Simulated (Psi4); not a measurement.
**GeCl2 (SMILES Cl[Ge]Cl) at CCSD(T)/aug-cc-pVDZ**

Aim: the vertical ionisation energy of GeCl2 at CCSD(T)/aug-cc-pVDZ, from 2 runs. The job is set up through a Python script.

The results are computed with Psi4 1.11.

14 further runs of the same task are left out: 12 that didn't finish, 2 set aside as unsound or not needed.

**Experimental background.**

The values below come from reference works and concern the single bent molecule, in the gas except where a matrix is named.

Gas electron diffraction gives a Ge–Cl bond length of 2.183 Å and a Cl–Ge–Cl angle of 100.3° [2]. Both are thermal averages. Vibrational averaging makes the diffraction distance longer than the equilibrium distance r_e, by roughly 0.01 Å here, so it does not allow a direct test of r_e at the level of thousandths of an ångström.

For the ¹A₁ ground state in the gas, the symmetric stretch ν₁ is 391 cm⁻¹ and the bend ν₂ is 159 cm⁻¹ [3]. Raman spectra of the molecule isolated in solid N₂ at 5 K give ν₁ = 390 cm⁻¹ and ν₃ = 362 cm⁻¹ [4]. The ν₃ value thus belongs to a molecule perturbed by its host and is a looser guide to the free one.

The origin T₀₀ of the transition from ¹A₁ to the triplet ³B₁ lies at 22315.0 cm⁻¹ [3]. It connects vibrational ground levels, so its counterpart is an adiabatic singlet–triplet separation with zero-point energies included, not a vertical excitation.

The enthalpy of formation of the gas from the elements at 298 K is −171 ± 5 kJ/mol [1], which allows a check on energies only to within that margin.

Sources

[1] a printed reference work, on enthalpies of formation of free radicals
[2] a printed reference work, on gas-phase molecular structures, bond lengths and angles
[3] a printed reference work, on spectroscopy of triatomic heavy carbene analogs
[4] a printed reference work, on Raman vibrational frequencies of matrix-isolated small molecules

The runs below aren't set against these values.

## 1. The molecule

GeCl2: 3 atoms, total charge 0, spin state singlet. As SMILES, `Cl[Ge]Cl`. The shape is that of a PBE0-D4/def2-TZVP optimisation.

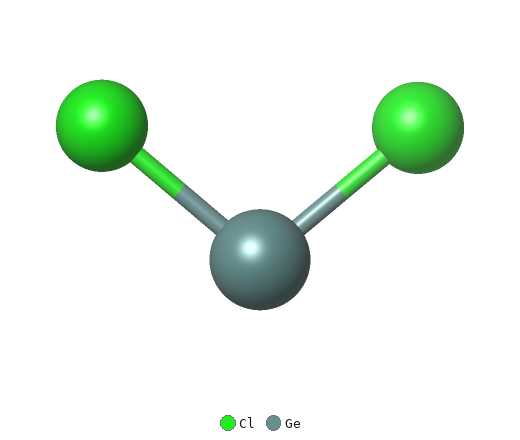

Viewed from a chosen angle; chlorine green, germanium teal.

## 2. A single-point energy at CCSD(T)/aug-cc-pVDZ

Contents of cl2ge.py:

```python
import psi4

psi4.set_memory(2200000000)
psi4.set_num_threads(1)
psi4.core.set_output_file('psi4.out', False)

geom = psi4.geometry("""
0 1
Cl
Ge 1 2.181625
Cl 2 2.18156 1 99.98869
symmetry c1
no_reorient
no_com
""")

psi4.set_options(dict(puream=True, e_convergence=1e-09, d_convergence=1e-08, scf_type='pk', num_frozen_docc=19))

e_tot = psi4.energy("ccsd(t)/aug-cc-pVDZ", molecule=geom)
print(f'ccsd(t)/aug-cc-pVDZ energy: {e_tot:.10f} Eh')
for k, v in sorted(psi4.core.scalar_variables().items()):
    print(f'{k:45s} {v:18.10f}')
```

Command:

```sh
$ python cl2ge.py
```

psi4.out:

```text
[...]
  Running in c1 symmetry.
[...]
  Nuclear repulsion =  309.669421172529837
[...]
  Multiplicity = 1
[...]
  Nalpha       = 33
  Nbeta        = 33
[...]
    Number of basis functions: 90
[...]
   @RHF iter   1: -2993.97167044593834   -4.23231e+00   1.11982e-02 DIIS/ADIIS
[...]
   @RHF iter  11: -2994.43948773004968   -2.72848e-11   6.31345e-09 DIIS
[...]
    Orbital Energies [Eh]
    ---------------------
    Doubly Occupied:
       1A   -405.377835     2A   -104.833131     3A   -104.833121
       4A    -52.276570     5A    -46.364812     6A    -46.364042
       7A    -46.363585     8A    -10.560596     9A    -10.560584
      10A     -8.027458    11A     -8.027447    12A     -8.025321
      13A     -8.025310    14A     -8.024913    15A     -8.024901
      16A     -7.293244    17A     -5.266239    18A     -5.263656
      19A     -5.260710    20A     -1.734187    21A     -1.732334
      22A     -1.729609    23A     -1.728820    24A     -1.725036
      25A     -1.107472    26A     -1.079104    27A     -0.677597
      28A     -0.531278    29A     -0.503185    30A     -0.491555
      31A     -0.463851    32A     -0.450919    33A     -0.389258
[...]
  @RHF Final Energy: -2994.43948773004968
   => Energetics <=
    Nuclear Repulsion Energy =            309.6694211725298373
    One-Electron Energy =               -4781.9824612425509258
    Two-Electron Energy =                1477.8735523399714111
    Total Energy =                      -2994.4394877300496773
[...]
 Multipole Moments:
 ------------------------------------------------------------------------------------
     Multipole            Electronic (a.u.)      Nuclear  (a.u.)        Total (a.u.)
 ------------------------------------------------------------------------------------
 L = 1.  Multiply by 2.5417464519 to convert [e a0] to [Debye]
 Dipole X            :         -4.5445067            3.8850211           -0.6594857
 Dipole Y            :         -3.8143831            3.2606908           -0.5536924
 Dipole Z            :          0.0000000            0.0000000            0.0000000
 Magnitude           :                                                    0.8611020
[...]
      * MP2 total energy                      = -2994.826387967831124
[...]
      * CCSD total energy                     = -2994.856744154966691
[...]
      * CCSD(T) total energy                  = -2994.871274862803602
```

Standard output:

```text
ccsd(t)/aug-cc-pVDZ energy: -2994.8712748628 Eh
(T) CORRECTION ENERGY                              -0.0145307078
CC D1 DIAGNOSTIC                                    0.0449218169
CC D2 DIAGNOSTIC                                    0.1949567294
CC NEW D1 DIAGNOSTIC                                0.0449218169
CC T1 DIAGNOSTIC                                    0.0120174103
CCSD CORRELATION ENERGY                            -0.4172564249
CCSD DOUBLES ENERGY                                -0.4172564249
CCSD ITERATIONS                                    16.0000000000
CCSD OPPOSITE-SPIN CORRELATION ENERGY              -0.3175114971
CCSD SAME-SPIN CORRELATION ENERGY                  -0.0997449278
CCSD SINGLES ENERGY                                 0.0000000000
CCSD TOTAL ENERGY                               -2994.8567441550
CCSD(T) CORRELATION ENERGY                         -0.4317871327
CCSD(T) TOTAL ENERGY                            -2994.8712748628
CURRENT CORRELATION ENERGY                         -0.4317871327
CURRENT ENERGY                                  -2994.8712748628
CURRENT REFERENCE ENERGY                        -2994.4394877300
DD SOLVATION ENERGY                                 0.0000000000
HF KINETIC ENERGY                                2993.6475171269
HF POTENTIAL ENERGY                             -5988.0870048569
HF TOTAL ENERGY                                 -2994.4394877300
HF VIRIAL RATIO                                     2.0002645504
MP2 CORRELATION ENERGY                             -0.3869002378
MP2 DOUBLES ENERGY                                 -0.3869002378
MP2 OPPOSITE-SPIN CORRELATION ENERGY               -0.2811997463
MP2 SAME-SPIN CORRELATION ENERGY                   -0.1057004915
MP2 SINGLES ENERGY                                 -0.0000000000
MP2 TOTAL ENERGY                                -2994.8263879678
NUCLEAR REPULSION ENERGY                          309.6694211725
ONE-ELECTRON ENERGY                             -4781.9824612426
PCM POLARIZATION ENERGY                             0.0000000000
PE ENERGY                                           0.0000000000
SCF ITERATION ENERGY                            -2994.4394877300
SCF ITERATIONS                                     11.0000000000
SCF TOTAL ENERGY                                -2994.4394877300
TWO-ELECTRON ENERGY                              1477.8735523400
```

Run time: 4.7 min. Hardware: 1 thread of Intel Xeon at 2.50GHz (Skylake/Cascade Lake), shared host; peak memory 0.53 GiB.

## 3. The doublet cation

Contents of cl2ge.xyz:

```xyz
3
Cl2Ge
Cl    -0.065420    -1.681680     0.422740
Ge    -0.421210     0.067170    -0.832020
Cl     0.486630     1.614500     0.409270
```

Contents of run.py:

```python
import psi4

psi4.set_memory(2200000000)
psi4.set_num_threads(1)
psi4.core.set_output_file('cl2ge.out', False)

with open('cl2ge.xyz') as f:
    atoms = ''.join(f.readlines()[2:])
m = psi4.geometry('1 2\n' + atoms + 'symmetry c1\nno_reorient\nno_com')

psi4.set_options({
    'basis': 'aug-cc-pVDZ',
    'reference': 'uhf',
    'puream': True,
    'e_convergence': 1e-09,
    'd_convergence': 1e-08,
    'scf_type': 'pk',
    'num_frozen_docc': 19,
    'maxiter': 100,
})

energy_value = psi4.energy("ccsd(t)", molecule=m)
print('E =', round(energy_value, 9))
```

Command:

```sh
$ python run.py
```

cl2ge.out:

```text
[...]
  Running in c1 symmetry.
[...]
  Nuclear repulsion =  309.669447877201549
[...]
  Multiplicity = 2
[...]
  Nalpha       = 33
  Nbeta        = 32
[...]
    Number of basis functions: 90
[...]
   @UHF iter   1: -2993.61674372111656   -3.87738e+00   1.12243e-02 DIIS/ADIIS
[...]
   @UHF iter  16: -2994.08283024442107   -4.54747e-13   3.11022e-09 DIIS
[...]
   @S^2 Observed:                7.890265953E-01
[...]
    Orbital Energies [Eh]
    ---------------------
    Alpha Occupied:
       1A   -405.669768     2A   -105.085843     3A   -105.085843
       4A    -52.566368     5A    -46.655048     6A    -46.654809
       7A    -46.653125     8A    -10.809528     9A    -10.809523
      10A     -8.282701    11A     -8.282699    12A     -8.272437
      13A     -8.272435    14A     -8.272266    15A     -8.272265
      16A     -7.582696    17A     -5.555877    18A     -5.554749
      19A     -5.549114    20A     -2.022690    21A     -2.020754
      22A     -2.018553    23A     -2.017997    24A     -2.014478
      25A     -1.351316    26A     -1.323096    27A     -0.937179
      28A     -0.779471    29A     -0.741653    30A     -0.717974
      31A     -0.689790    32A     -0.678730    33A     -0.678470
[...]
  @UHF Final Energy: -2994.08283024442107
   => Energetics <=
    Nuclear Repulsion Energy =            309.6694478772015486
    One-Electron Energy =               -4764.7564950726846291
    Two-Electron Energy =                1461.0042169510620624
    Total Energy =                      -2994.0828302444210749
  UHF NO Occupations:
  HONO-2 :   31  A 1.9908374
  HONO-1 :   32  A 1.9904154
[...]
 Multipole Moments:
 ------------------------------------------------------------------------------------
     Multipole            Electronic (a.u.)      Nuclear  (a.u.)        Total (a.u.)
 ------------------------------------------------------------------------------------
 L = 1.  Multiply by 2.5417464519 to convert [e a0] to [Debye]
 Dipole X            :         11.2047279          -11.9395731           -0.7348452
 Dipole Y            :         -1.7864685            1.9036723            0.1172038
 Dipole Z            :         22.1331169          -23.5846702           -1.4515533
 Magnitude           :                                                    1.6311779
[...]
      * MP2 total energy                      = -2994.447962026642927
[...]
      * CCSD total energy                     = -2994.479422748128400
[...]
      * CCSD(T) total energy                     = -2994.495348192836445
```

The script printed:

```text
E = -2994.495348193
```

Run time: 7.6 min. Hardware: 1 thread of Intel Xeon at 2.50GHz (Skylake/Cascade Lake), shared host; peak memory 0.55 GiB.

## 4. Outcome

Level: CCSD(T)/aug-cc-pVDZ, 19 core orbitals frozen.

| quantity | value |
| --- | --- |
| singlet GeCl2: total energy | -2994.87127 Eh |
| singlet GeCl2: HOMO energy (Hartree–Fock orbitals) | -10.59 eV |
| singlet GeCl2: LUMO energy (Hartree–Fock orbitals) | -0.24 eV |
| singlet GeCl2: HOMO–LUMO gap (Hartree–Fock orbitals) | 10.35 eV |
| singlet GeCl2: correlation energy (19 core orbitals frozen) | -431.8 mEh |
| singlet GeCl2: (T) correction | -14.53 mEh |
| singlet GeCl2: T1 diagnostic | 0.012 |
| doublet cation: total energy | -2994.49535 Eh |
| doublet cation: HOMO energy (Hartree–Fock orbitals) (highest over α and β) | -18.21 eV |
| doublet cation: LUMO energy (Hartree–Fock orbitals) (lowest over α and β) | -8.85 eV |
| doublet cation: correlation energy (19 core orbitals frozen) | -412.5 mEh |
| doublet cation: (T) correction | -15.93 mEh |
| doublet cation: ⟨S²⟩ of the reference determinant | 0.789 |
| doublet cation: T1 diagnostic | 0.029 |
| vertical ionisation energy (to the doublet cation) | 10.229 eV |

What this shows: Removing an electron at fixed nuclei costs 10.23 eV (236 kcal/mol). The triples (singlet GeCl2) make up 3.4 % of the correlation energy. The triples (doublet cation) make up 3.9 % of the correlation energy.
